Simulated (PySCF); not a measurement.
# One shape, several levels: GeO (SMILES [O]=[Ge])

Aim: a comparison of 5 runs (HF/def2-SVP, M06-2X/STO-3G, B3LYP/6-31G*, PBE0/def2-SVP, CCSD(T)/6-31G) of GeO. The job is set up through a Python script.

The calculation is run with PySCF 2.14.0.

**What is known from experiment.**

Germanium monoxide is a closed-shell diatomic with ten valence electrons, isovalent with CO and SiO, and it has a short, strong and polar multiple bond.

The equilibrium Ge–O distance in the X ¹Σ⁺ ground state, compiled from spectroscopy, is 1.625 Å [2]. Two other reference works give 1.651 Å [3] and 1.650 Å [4] for the gaseous molecule. These are old values, too long by about 0.03 Å, and the shorter distance is the one to set beside a computed equilibrium geometry.

The harmonic wavenumber ωₑ of the ground state is 986.49 cm⁻¹, also a compiled spectroscopic value [2]. The observed stretching fundamental of ⁷⁴Ge¹⁶O in an inert gas matrix is 973 cm⁻¹ [5]. The two are different quantities: anharmonicity lowers the fundamental by roughly 9 cm⁻¹, and the matrix can shift it further. A harmonic calculation therefore belongs beside ωₑ.

For the strength of the bond, reference works give 669 kJ/mol [6] and, in an older compilation, a dissociation energy of 6.89 eV [7]; on a common scale they differ by about 4 kJ/mol. Both are somewhat higher than the later accepted value of roughly 660 kJ/mol. The polarity of the bond appears in a total dipole moment of 3.282 D for the gaseous molecule [1].

The compiled standard entropy of the gas, 219.91 J/(mol K) [8], is an old value, lower than later tables by about 4 J/(mol K).

Sources

[1] a printed reference work, on electric dipole moments of small molecules
[2] a printed reference work, on spectroscopic constants of ground-state diatomic molecules
[3] a printed reference work, on bond energies and lengths of gaseous monoxides
[4] a printed reference work, on bond properties of heteronuclear diatomic molecules
[5] a printed reference work, on vibrational frequencies of diatomic molecules and radicals
[6] a printed reference work, on melting points, boiling points and bond dissociation energies
[7] a printed reference work, on electron affinities and diatomic molecule dissociation energies
[8] a printed reference work, on germanium electrode potentials and thermodynamic data

The runs below aren't set against these values.

### Step 1. Starting point

The species is GeO (2 atoms), meant as a singlet with charge 0. As SMILES, `[O]=[Ge]`. The shape comes from GFN2-xTB, which is rough for such elements, and wasn't checked as a minimum.

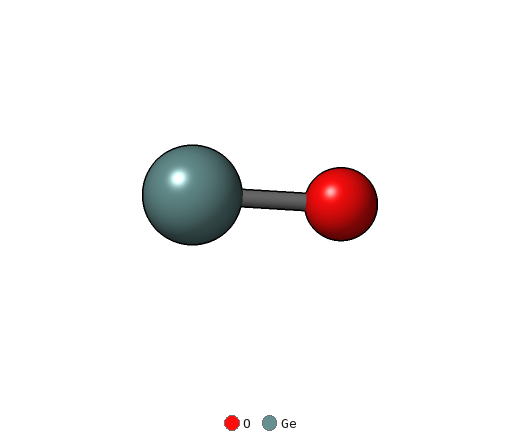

Viewed from a chosen angle; oxygen red, germanium teal.

### Step 2. Energy and gradient at HF/def2-SVP (run 1)

Contents of run.py:

```python
import pyscf.grad
from pyscf import gto

mol = gto.M(
    atom=[
    ('O', (0.000000, 0.000000, 0.000000)),
    ('Ge', (0.000000, 0.000000, 1.576490)),
],
    spin=0,
    basis='def2-svp',
    max_memory=1860,
    verbose=3,
)

mf = mol.RHF()
mf.conv_tol = 1e-10
mf.kernel()
if not mf.converged:
    mf = mf.newton().run(mf.mo_coeff, mf.mo_occ)

energy = mf.e_tot
print('E(%s) = %.9f' % ('HF', energy))
grad = mf.Gradients().kernel()
mf.analyze()
```

On the command line:

```sh
$ OMP_NUM_THREADS=1 python run.py
```

The log of the run:

```text
converged SCF energy = -2149.88791092049
[... 12 lines left out ...]
MO #6   energy= -20.5221980225857  occ= 2
[... 7 lines left out ...]
MO #14  energy= -1.6575680744216   occ= 2
[... 7 lines left out ...]
MO #22  energy= 0.0490597042983709 occ= 0
[... 7 lines left out ...]
MO #30  energy= 0.663922133265385  occ= 0
[... 7 lines left out ...]
MO #38  energy= 2.7010905131834    occ= 0
[... 7 lines left out ...]
MO #46  energy= 3.87708450180946   occ= 0
[... 3 lines left out ...]
Dipole moment(X, Y, Z, Debye):  0.00000, -0.00000,  3.66268
```

Run time: 4.2 s. Hardware: 1 thread of Intel Xeon at 2.50GHz (Skylake/Cascade Lake), shared host; peak memory 0.12 GiB.

### Step 3. Energy and gradient at M06-2X/STO-3G (run 2)

Contents of calc.py:

```python
from pyscf import gto, dft

system = gto.M(
    atom='''
O    0.000000   0.000000   0.000000
Ge   0.000000   0.000000   1.576490
''',
    basis='sto-3g',
    max_memory=1860,
    charge=0,
    verbose=4,
)

myscf = dft.RKS(system)
myscf.xc = 'm06-2x'
myscf.grids.level = 5
myscf.conv_tol = 1e-10
myscf.kernel()
if not myscf.converged:
    myscf = myscf.newton().run(myscf.mo_coeff, myscf.mo_occ)

energy = myscf.e_tot
print(f'total energy: {energy:.8f} hartree')
grad = myscf.nuc_grad_method().kernel()
myscf.analyze()
```

On the command line:

```sh
$ OMP_NUM_THREADS=1 python calc.py
```

The log of the run:

```text
PySCF version 2.14.0

[... 69 lines left out ...]
converged SCF energy = -2127.18532198438
[... 15 lines left out ...]
Two-electron Coulomb Energy =         1030.844778440256960
[... 7 lines left out ...]
MO #5   energy= -44.2595538380545  occ= 2
[... 5 lines left out ...]
MO #11  energy= -0.996838408196991 occ= 2
[... 5 lines left out ...]
MO #17  energy= -0.350545519987298 occ= 2
[... 5 lines left out ...]
MO #23  energy= 0.419193207923698  occ= 0
[... 28 lines left out ...]
Dipole moment(X, Y, Z, Debye): -0.00000, -0.00000,  0.86540
```

Run time: 10 s. Hardware: 1 thread of Intel Xeon at 2.50GHz (Skylake/Cascade Lake), shared host; peak memory 0.3 GiB.

Runs 3 to 4 aren't shown in full; the table further down has their settings and results.

### Step 4. A single-point energy at CCSD(T)/6-31G (run 5)

Contents of run.py:

```python
# GeO
from pyscf import gto, cc

system = gto.Mole()
system.atom = '''
O      0.000000     0.000000     0.000000
Ge     0.000000     0.000000     2.979134
'''
system.charge = 0
system.max_memory = 1860
system.verbose = 4
system.unit = 'bohr'
system.basis = '6-31g'
system.build()

myscf = system.RHF()
myscf.conv_tol = 1e-10
myscf.kernel()
if not myscf.converged:
    myscf = myscf.newton().run(myscf.mo_coeff, myscf.mo_occ)

mycc = cc.CCSD(myscf, frozen=10)
mycc.kernel()
e_t = mycc.ccsd_t()
e_tot = mycc.e_tot + e_t
print('E = %.10f Eh' % e_tot)
myscf.analyze()
```

On the command line:

```sh
$ OMP_NUM_THREADS=1 python run.py
```

The log of the run:

```text
PySCF version 2.14.0

[... 90 lines left out ...]
Nuclear Repulsion Energy =              85.931012166622907
[... 9 lines left out ...]
MO #4   energy= -46.2719127586411  occ= 2
[... 7 lines left out ...]
MO #12  energy= -1.6514547827246   occ= 2
[... 7 lines left out ...]
MO #20  energy= -0.419904262467    occ= 2
[... 7 lines left out ...]
MO #28  energy= 1.25632568276783   occ= 0
[... 7 lines left out ...]
MO #36  energy= 3.49667327004576   occ= 0
[... 41 lines left out ...]
Dipole moment(X, Y, Z, Debye):  0.00000,  0.00000,  4.00967
```

It took 4.6 s on 1 thread of Intel Xeon at 2.50GHz (Skylake/Cascade Lake), shared host; peak memory 0.13 GiB.

### Step 5. Overview of the runs

| run | level | integration grid | task | energy (Eh) | dipole moment (D) of the reference | HOMO energy (eV) | LUMO energy (eV) | wall time |
| --- | --- | --- | --- | --- | --- | --- | --- | --- |
| 1 | HF/def2-SVP | – | gradient | -2149.887911 | 3.66 | -11.54 | 1.33 | 4.2 s |
| 2 | M06-2X/STO-3G | 5 | gradient | -2127.185322 | 0.87 | -5.82 | 3.38 | 10 s |
| 3 | B3LYP/6-31G* (spherical functions) | 5 | gradient | -2151.983042 | 2.75 | -8.25 | -1.98 | 16 s |
| 4 | PBE0/def2-SVP | 5 | gradient | -2151.556772 | 2.86 | -8.45 | -1.71 | 13 s |
| 5 | CCSD(T)/6-31G | – | energy | -2150.188039 | 4.01 | -11.43 | 1.01 | 4.6 s |

### Step 6. Results

| quantity | value |
| --- | --- |
| run 5: total energy | -2150.18804 Eh |
| run 5: dipole moment (Hartree–Fock density) | 4.01 D |
| run 5: HOMO energy (Hartree–Fock orbitals) | -11.43 eV |
| run 5: LUMO energy (Hartree–Fock orbitals) | 1.01 eV |
| run 5: HOMO–LUMO gap (Hartree–Fock orbitals) | 12.43 eV |
| run 5: correlation energy (10 core orbitals frozen) | -345.0 mEh |
| run 5: (T) correction | -11.50 mEh |
| run 5: T1 diagnostic | 0.026 |

**Reading.** Over runs 1, 2, 3, 4 the dipole moment (its size) runs from 0.87 D (M06-2X/STO-3G) to 3.66 D (HF/def2-SVP). The two ends differ in method and basis. Over runs 1, 2, 3, 4 the HOMO–LUMO gap runs from 6.28 eV (B3LYP/6-31G*) to 12.88 eV (HF/def2-SVP). Totals of different functionals can't be ranked against each other. In run 2 the basis is minimal, so the values are rough. All runs together took 47 s, the longest 16 s.
